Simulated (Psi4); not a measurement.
# BrF (bromine fluoride): TPSS/cc-pVTZ (sweep point 2)

Aim: the vertical singlet–triplet gap of BrF (bromine fluoride) at TPSS/cc-pVTZ (sweep point 2), from 2 runs. 

The calculation is run with Psi4 1.11.

**Experimental background.**

All values here are compiled ones for gaseous BrF, better suited to checking a calculation broadly than to fine tests.

The bond length is given as 1.76 Å, mainly from molecular spectroscopy [4], and as 1.7556 Å [5]. The second is an older value, slightly below the usual equilibrium length of 1.76 Å, so its last two digits should carry little weight.

The bond dissociation energy is 59.4 kcal/mol at 298 K [9]. The same figure recurs elsewhere [10][11] and counts once; it is old, and some later compilations give more. A static calculation without spin-orbit coupling should come out roughly 4 kcal/mol higher, mostly because of the splitting in atomic bromine. Zero-point energy, about 1 kcal/mol, is nearly cancelled by the thermal correction to 298 K.

The formation enthalpy is −58.6 kJ/mol at 298.15 K [1], −12.1 ± 0.4 kcal/mol (about −51 kJ/mol) at 0 K [3], and −93.8 kJ/mol in another compilation [2]. The first two agree once the heat content of the elements, chiefly condensed bromine, is allowed for. Combined with the enthalpies of the gaseous atoms, −58.6 kJ/mol also reproduces the dissociation energy above, whereas −93.8 kJ/mol would require a bond stronger by some 35 kJ/mol and is doubtful.

The dipole moment is listed as 1.42 D [6] and 1.29 D [7]. The lower figure is an old microwave value, and later measurements support the higher.

The ⁷⁹Br quadrupole coupling is 1089.0 MHz in magnitude [8], an old value that tests the size of the computed field gradient but not its sign.

Sources

[1] a printed reference work, on standard electrode potentials and thermochemical data tables
[2] a printed reference work, on standard thermodynamic properties of inorganic substances
[3] a printed reference work, on enthalpies of formation of small gas molecules
[4] a printed reference work, on bond energies and bond lengths of simple molecules
[5] a printed reference work, on bond force constants and lengths of diatomic molecules
[6] a printed reference work, on molecular shape, bond polarity and dipole moments
[7] a printed reference work, on preparation and properties of halogen fluorides
[8] a printed reference work, on nuclear quadrupole coupling in diatomic halides
[9] a printed reference work, on bond dissociation energies of gaseous molecules
[10] a printed reference work, on lone pairs, electronegativity and diatomic bond energies
[11] a printed reference work, on thermodynamic properties of gaseous interhalogen compounds

This is context; the session makes no direct comparison.

## 1. The system as given

The species is BrF (2 atoms), meant as a singlet with charge 0. SMILES: `FBr`. The shape is that of a PBE0-D4/def2-TZVP optimisation.

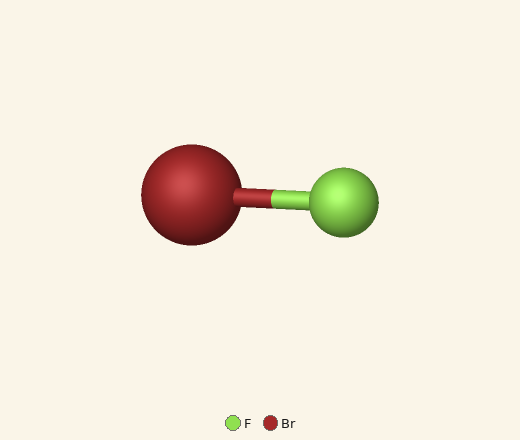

Viewed from a chosen angle; fluorine green, bromine red.

## 2. A single-point energy at TPSS/cc-pVTZ (sweep point 2)

input.inp reads:

```
memory 1.6 GB

molecule {
  F      0.000000     0.000000     0.023210
  Br     0.000000     0.000000     1.776730
  symmetry c1
}

set globals {
  puream               true
  scf_type             pk
  dft_radial_points    99
  dft_spherical_points 590
}

energy('tpss/cc-pVTZ')
print_variables()
```

On the command line:

```
$ psi4 -i input.inp -o input.out -n 1
```

input.out:

```text
[...]
  Running in c1 symmetry.
[...]
  Nuclear repulsion =   95.060690132447888
[...]
  Multiplicity = 1
[...]
  Nalpha       = 22
  Nbeta        = 22
[...]
    Number of basis functions: 73
[...]
   @RKS iter   1: -2673.70610180436506   -1.27034e+00   1.57056e-02 DIIS/ADIIS
[...]
   @RKS iter   8: -2673.93584068103746   -7.45299e-08   4.53079e-07 DIIS
[...]
    Orbital Energies [Eh]
    ---------------------
    Doubly Occupied:
       1A   -481.804698     2A    -62.019439     3A    -55.857417
       4A    -55.849541     5A    -55.849541     6A    -24.441929
       7A     -8.545674     8A     -6.398426     9A     -6.373705
      10A     -6.373705    11A     -2.562900    12A     -2.556709
      13A     -2.556709    14A     -2.538465    15A     -2.538465
      16A     -1.137287    17A     -0.737864    18A     -0.469273
      19A     -0.407992    20A     -0.407992    21A     -0.273354
      22A     -0.273354
[...]
  @RKS Final Energy: -2673.93584068103746
   => Energetics <=
    Nuclear Repulsion Energy =             95.0606901324478883
    One-Electron Energy =               -3909.1809566239876403
    Two-Electron Energy =                1241.8215135266725611
    DFT Exchange-Correlation Energy =    -101.6370877161702992
    Empirical Dispersion Energy =           0.0000000000000000
    VV10 Nonlocal Energy =                  0.0000000000000000
    Total Energy =                      -2673.9358406810374618
[...]
 Multipole Moments:
 ------------------------------------------------------------------------------------
     Multipole            Electronic (a.u.)      Nuclear  (a.u.)        Total (a.u.)
 ------------------------------------------------------------------------------------
 L = 1.  Multiply by 2.5417464519 to convert [e a0] to [Debye]
 Dipole X            :         -0.0000000            0.0000000           -0.0000000
 Dipole Y            :         -0.0000000            0.0000000           -0.0000000
 Dipole Z            :          2.0140805           -1.5337389            0.4803416
 Magnitude           :                                                    0.4803416
[...]
```

Wall time 32 s (1 thread of Intel Xeon at 2.70GHz, shared host); peak memory 1.6 GiB.

## 3. The triplet

brf.dat reads:

```
memory 1600 MB

molecule geom {
  0 3
  F      0.000000     0.000000     0.023210
  Br     0.000000     0.000000     1.776730
  symmetry c1
}

set basis cc-pVTZ
set reference uks
set puream true
set scf_type pk
set dft_radial_points 99
set dft_spherical_points 590
set maxiter 100

result, w = energy("tpss", return_wfn=True)
print_variables()
```

On the command line:

```
$ psi4 brf.dat brf.out -n 1
```

brf.out:

```text
[...]
  Running in c1 symmetry.
[...]
  Nuclear repulsion =   95.060690132447888
[...]
  Multiplicity = 3
[...]
  Nalpha       = 23
  Nbeta        = 21
[...]
    Number of basis functions: 73
[...]
   @UKS iter   1: -2673.60567503823859   -1.16991e+00   1.57733e-02 ADIIS/DIIS
[...]
   @UKS iter   9: -2673.84093815407550   -3.35308e-07   7.50725e-07 DIIS
[...]
   @S^2 Observed:                2.003209781E+00
[...]
    Orbital Energies [Eh]
    ---------------------
    Alpha Occupied:
       1A   -481.809646     2A    -62.023292     3A    -55.859171
       4A    -55.858059     5A    -55.853118     6A    -24.422341
       7A     -8.552162     8A     -6.395397     9A     -6.393025
      10A     -6.378152    11A     -2.566648    12A     -2.566261
      13A     -2.555195    14A     -2.553369    15A     -2.550246
      16A     -1.137113    17A     -0.764724    18A     -0.475485
      19A     -0.430873    20A     -0.403232    21A     -0.319127
      22A     -0.282397    23A     -0.177590
    Alpha Virtual:
      24A      0.207698    25A      0.214591    26A      0.224261
[...]
  @UKS Final Energy: -2673.84093815407550
   => Energetics <=
    Nuclear Repulsion Energy =             95.0606901324478883
    One-Electron Energy =               -3909.0759106482737479
    Two-Electron Energy =                1241.8368442190826499
    DFT Exchange-Correlation Energy =    -101.6625618573320082
    Empirical Dispersion Energy =           0.0000000000000000
    VV10 Nonlocal Energy =                  0.0000000000000000
    Total Energy =                      -2673.8409381540755021
[...]
 Multipole Moments:
 ------------------------------------------------------------------------------------
     Multipole            Electronic (a.u.)      Nuclear  (a.u.)        Total (a.u.)
 ------------------------------------------------------------------------------------
 L = 1.  Multiply by 2.5417464519 to convert [e a0] to [Debye]
 Dipole X            :         -0.0000000            0.0000000           -0.0000000
 Dipole Y            :          0.0000000            0.0000000            0.0000000
 Dipole Z            :          1.9439452           -1.5337389            0.4102063
 Magnitude           :                                                    0.4102063
[...]
```

It took 42 s on 1 thread of Intel Xeon at 2.70GHz, shared host; peak memory 1.6 GiB.

## 4. Results

At TPSS/cc-pVTZ (sweep point 2):

| quantity | value |
| --- | --- |
| singlet: total energy | -2673.93584 Eh |
| singlet: dipole moment | 1.22 D |
| singlet: HOMO energy | -7.44 eV |
| singlet: LUMO energy | -4.29 eV |
| singlet: HOMO–LUMO gap | 3.15 eV |
| triplet: total energy | -2673.84094 Eh |
| triplet: dipole moment | 1.04 D |
| triplet: HOMO energy (highest over α and β) | -4.83 eV |
| triplet: ⟨S²⟩ | 2.003 |
| vertical energy of the triplet above the singlet | 2.582 eV |

At this shape the triplet lies 2.58 eV (249 kJ/mol) above the singlet.
